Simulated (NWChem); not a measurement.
# One shape, several levels: SiF2 (SMILES F[Si]F)

We compute a comparison of 6 runs (B3LYP/6-31G, PBE0/def2-SVP, PBE/def2-TZVP, MP2/def2-TZVP, CCSD(T)/6-31+G*, CCSD(T)/def2-TZVP) of SiF2. 

Program for the calculation: NWChem 7.3.0.

1 further run of the same task is left out (set aside as unsound or not needed).

**What is known from experiment.**

The species is the free difluorosilylene molecule, with a singlet ground state, X ¹A₁. All values are taken from reference works.

Geometry offers the most direct comparison. Microwave spectroscopy gives an equilibrium Si–F distance of 1.590 Å and an equilibrium F–Si–F angle of 100.8° [5], which correspond to the minimum of a calculated potential surface. The effective r₀ angle is 101.0° [4]. The rotational constants A₀ = 1.021, B₀ = 0.294 and C₀ = 0.228 cm⁻¹ [4] belong to the ground vibrational level, so constants computed from a static geometry differ from them by vibrational averaging.

For the gas, the symmetric stretch is given as 853 cm⁻¹ and the bend as 344 cm⁻¹ [3]. A second compilation puts the bend at 345 cm⁻¹, listed with matrix data but possibly from gas-phase work, and the symmetric and antisymmetric stretches of the matrix-isolated molecule at 851.5 and 864.6 cm⁻¹ [2]. These are observed fundamentals. Harmonic frequencies should lie above them, by roughly 10 cm⁻¹ for the stretches and less for the bend. The matrix values also contain a shift due to the host, which a calculation on the free molecule leaves out.

The electric dipole moment of the singlet is 1.23 ± 0.02 D [1].

Two excited states have r₀ structures from electronic spectroscopy. The triplet ³B₁ has a bond length of 1.586 Å and an angle of 113.1°, and the singlet ¹B₁ has 1.601 Å and 115.9° [3]. The origin T₀₀ of the triplet lies 26319.478 cm⁻¹ above the ground state [3]. It connects the lowest vibrational levels of the two states, so its counterpart is the adiabatic energy difference corrected for the change in zero-point energy, not the vertical excitation energy. The singlet A ¹B₁ is excited from the ground state at 225 nm in laser-induced fluorescence on fluorine-containing plasmas [6]. That wavelength marks a vibronic transition and is likewise no measure of the vertical energy.

The enthalpy of formation is much less settled. The values for the gas are −638 ± 6 kJ/mol at 298 K [9], −619 ± 17 kJ/mol from tensimetric work [7], −587.85 kJ/mol [8] and −582 kJ/mol from transpiration measurements [7]. The first two agree within their uncertainties. The last two are older values and carry less weight. With 56 kJ/mol between the extremes, the set can expose a gross error in a computed enthalpy but cannot rank good methods.

The first ionisation energy of 11.29 ± 0.1 eV, from retarding-potential-difference electron impact [10], is an old threshold. Later values are lower, near 10.8 eV, and it is a poor target for calculation.

Sources

[1] a printed reference work, on gas-phase electric dipole moments of inorganic molecules
[2] a printed reference work, on vibrational frequencies of triatomic metal halides
[3] a printed reference work, on spectroscopy of triatomic heavy carbene analogs
[4] a printed reference work, on rotational constants and geometry of small molecules
[5] a printed reference work, on gas-phase molecular structures of inorganic molecules
[6] a printed reference work, on laser-induced fluorescence detection of plasma species
[7] a printed reference work, on structures and heats of formation of silylenes
[8] a printed reference work, on thermochemical and exergy tables of inorganic chemicals
[9] a printed reference work, on enthalpies of formation of free radicals
[10] a printed reference work, on ionization and appearance potentials of silicon compounds

This is context; the session makes no direct comparison.

## (1) Starting point

SiF2: 3 atoms, total charge 0, spin state singlet. As SMILES, `F[Si]F`. The coordinates come from a PBE0-D4/def2-TZVP relaxation.

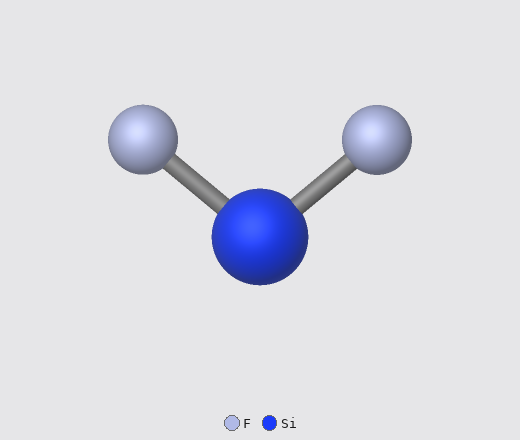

The structure, seen from a chosen angle (fluorine light blue, silicon blue).

## (2) Energy and forces at B3LYP/6-31G (run 1)

File job.xyz:

```xyz
3

F      0.166300     1.246800     0.229400
Si    -0.594900    -0.046400    -0.330100
F      0.428600    -1.200400     0.100700
```

File run.py:

```python
from ase.io import read
from ase.calculators.nwchem import NWChem

system = read('job.xyz')

calc = NWChem(
    label='job',
    theory='dft',
    memory='2200 mb',
    basis='6-31G',
    basispar='spherical bse',
    dft={'xc': 'b3lyp', 'mult': '1', 'grid': 'xfine', 'convergence': 'energy 1e-08', 'iterations': '100', 'mulliken': None, 'print': 'low'},
)
system.calc = calc

forces = system.get_forces()
e = system.get_potential_energy()
print(f"E = {e:.6f} eV")
print("forces (eV/A):")
for s, f in zip(system.symbols, forces):
    print(f"{s:2s} {f[0]:10.5f} {f[1]:10.5f} {f[2]:10.5f}")
```

Run with:

```sh
$ export ASE_NWCHEM_COMMAND="nwchem PREFIX.nwi > PREFIX.nwo"
$ python run.py
```

Log:

```text
E = -13310.929536 eV
forces (eV/A):
F     1.73174    2.75823    1.25244
Si   -4.02090   -0.31388   -2.23115
F     2.28916   -2.44435    0.97872
```

The calculator wrote job.nwi:

```
title "job"

permanent_dir job

scratch_dir job

start job

geometry units angstrom nocenter noautosym noautoz
  F  1.6630000000000000e-01 1.2467999999999999e+00 2.2939999999999999e-01
  Si -5.9489999999999998e-01 -4.6399999999999997e-02 -3.3010000000000000e-01
  F  4.2859999999999998e-01 -1.2003999999999999e+00 1.0070000000000000e-01
end

memory 2200 mb

basis spherical bse noprint
   * library 6-31G
end

dft
  xc b3lyp
  mult 1
  grid xfine
  convergence energy 1e-08
  iterations 100
  mulliken
  print low
end

task dft gradient
```

job.nwo:

```text
Northwest Computational Chemistry Package (NWChem) 7.3.0
             --------------------------------------------------------

           Job information
           ---------------

    nwchem branch   = 7.3.0
    use scalapack   = T
    input           = job.nwi
    prefix          = job.
    data base       = job/job.db
    status          = startup
    nproc           =        1

           Memory information
           ------------------

[... 5 lines left out ...]
    hardfail = no
[... 35 lines left out ...]
            Nuclear Dipole moment (a.u.)
[... 67 lines left out ...]
         Total DFT energy =     -489.167641951953
[... 1 line left out ...]
           Coulomb energy =      331.905806274333
[... 1 line left out ...]
 Nuclear repulsion energy =      100.658420896160
[... 25 lines left out ...]
                         DFT ENERGY GRADIENTS

    atom               coordinates                        gradient
                 x          y          z           x          y          z
   1 F       0.314261   2.356110   0.433503   -0.033677  -0.053639  -0.024356
   2 Si     -1.124198  -0.087683  -0.623799    0.078194   0.006104   0.043389
   3 F       0.809937  -2.268427   0.190295   -0.044517   0.047535  -0.019033

 Task  times  cpu:        3.8s     wall:        3.8s
 Total times  cpu:        3.9s     wall:        3.9s
```

Run time: 5.1 s. Hardware: 1 thread of Intel Xeon Platinum 8488C (Sapphire Rapids), shared host; peak memory 0.11 GiB.

## (3) Energy and forces at PBE0/def2-SVP (run 2)

File f2si.nw:

```
start f2si
title "F2Si gradient"
memory stack 880 mb heap 220 mb global 1100 mb
charge 0

geometry noautosym nocenter noautoz
  F      0.166300     1.246800     0.229400
  Si    -0.594900    -0.046400    -0.330100
  F      0.428600    -1.200400     0.100700
end

basis spherical bse
  * library def2-SVP
end

dft
  xc pbe0
  mult 1
  grid xfine
  convergence energy 1e-08
  maxiter 100
  mulliken
end

task dft gradient
```

Run with:

```sh
$ nwchem f2si.nw > f2si.out
```

Log:

```text
[...]
          Wavefunction type:  closed shell.
          No. of atoms     :     3
          No. of electrons :    32
[...]
          Charge           :     0
          Spin multiplicity:     1
[...]
          AO basis - number of functions:    46
[...]
              XC Information
              --------------
                         PBE0 Method XC Functional
                     Hartree-Fock (Exact) Exchange  0.250
          PerdewBurkeErnzerhof Exchange Functional  0.750
            Perdew 1991 LDA Correlation Functional  1.000 local
           PerdewBurkeErnz. Correlation Functional  1.000 non-local
[...]
 d= 0,ls=0.0,diis     1   -488.6152712244 -5.89D+02  2.60D-02  6.85D-01     0.7
[...]
 d= 0,ls=0.0,diis     7   -488.6941653630 -1.05D-09  4.18D-07  5.17D-10     3.8
         Total DFT energy =     -488.694165362966
      One electron energy =     -880.016015591943
           Coulomb energy =      332.234696989801
    Exchange-Corr. energy =      -41.571267656984
 Nuclear repulsion energy =      100.658420896160
[...]
  wavefunction    = closed shell
                         DFT ENERGY GRADIENTS
    atom               coordinates                        gradient
                 x          y          z           x          y          z
   1 F       0.314261   2.356110   0.433503   -0.008544  -0.014010  -0.006224
   2 Si     -1.124198  -0.087683  -0.623799    0.019921   0.001559   0.011054
   3 F       0.809937  -2.268427   0.190295   -0.011377   0.012451  -0.004830
[...]
```

Run time: 5.7 s. Hardware: 1 thread of Intel Xeon Platinum 8488C (Sapphire Rapids), shared host; peak memory 0.12 GiB.

Runs 3 to 5 aren't shown in full; the table further down has their settings and results.

## (4) A single-point energy at CCSD(T)/def2-TZVP (run 6)

File job.nw:

```
start job
title "F2Si energy"
memory total 2200 mb
charge 0

geometry units angstroms noautosym nocenter noautoz
F        0.166300       1.246800       0.229400
Si      -0.594900      -0.046400      -0.330100
F        0.428600      -1.200400       0.100700
end

basis spherical bse
* library def2-TZVP
end

scf
singlet
rhf
thresh 1e-08
maxiter 80
print medium
end

ccsd
freeze core 7
maxiter 60
end

task ccsd(t) energy
```

Run with:

```sh
$ nwchem job.nw > job.out
```

Log:

```text
[...]
  functions       =    99
[...]
  wavefunction    = RHF
[...]
         Total SCF energy =   -488.010935441109
      One-electron energy =   -880.506260239878
      Two-electron energy =    291.836903902609
 Nuclear repulsion energy =    100.658420896160
        Time for solution =     19.2s
[...]
 Total MP2 energy:           -488.606716641827347
[...]
             energy      energy      error      ampl     ampl      Block
                                                time     time      time
[...]
 Total CCSD energy:           -488.615516325132660
[...]
 Total CCSD+T(CCSD) energy:           -488.635506925577999
[...]
 Total CCSD(T) energy:                -488.634051161746754
[...]
```

Run time: 3 min. Hardware: 1 thread of Intel Xeon Platinum 8488C (Sapphire Rapids), shared host; peak memory 0.26 GiB.

## (5) The series

```
run                                  level  integration grid  iteration cap  energy (Eh)  largest force (eV/Å)  wall time
  1                            B3LYP/6-31G             xfine            100  -489.167642                 4.609      5.1 s
  2                          PBE0/def2-SVP             xfine            100  -488.694165                 1.174      5.7 s
  3                          PBE/def2-TZVP              fine            100  -489.039813                 0.806       18 s
  4                          MP2/def2-TZVP                 –             80  -488.606717                 0.094       54 s
  5  CCSD(T)/6-31+G* (spherical functions)                 –             80  -488.344592                     –       28 s
  6                      CCSD(T)/def2-TZVP                 –             80  -488.634051                     –      3 min
```

## (6) Results

| quantity | value |
| --- | --- |
| run 6: total energy | -488.63405 Eh |
| run 6: HOMO energy (Hartree–Fock orbitals) | -11.02 eV |
| run 6: LUMO energy (Hartree–Fock orbitals) | 0.96 eV |
| run 6: HOMO–LUMO gap (Hartree–Fock orbitals) | 11.98 eV |
| run 6: correlation energy (7 core orbitals frozen) | -623.1 mEh |
| run 6: (T) correction | -18.53 mEh |

**Reading.** Over runs 2, 3, 4 the dipole moment (its size) runs from 0.98 D (PBE/def2-TZVP) to 1.08 D (MP2/def2-TZVP). Totals of different functionals can't be ranked against each other. All runs together took 4.9 min, the longest 3 min.
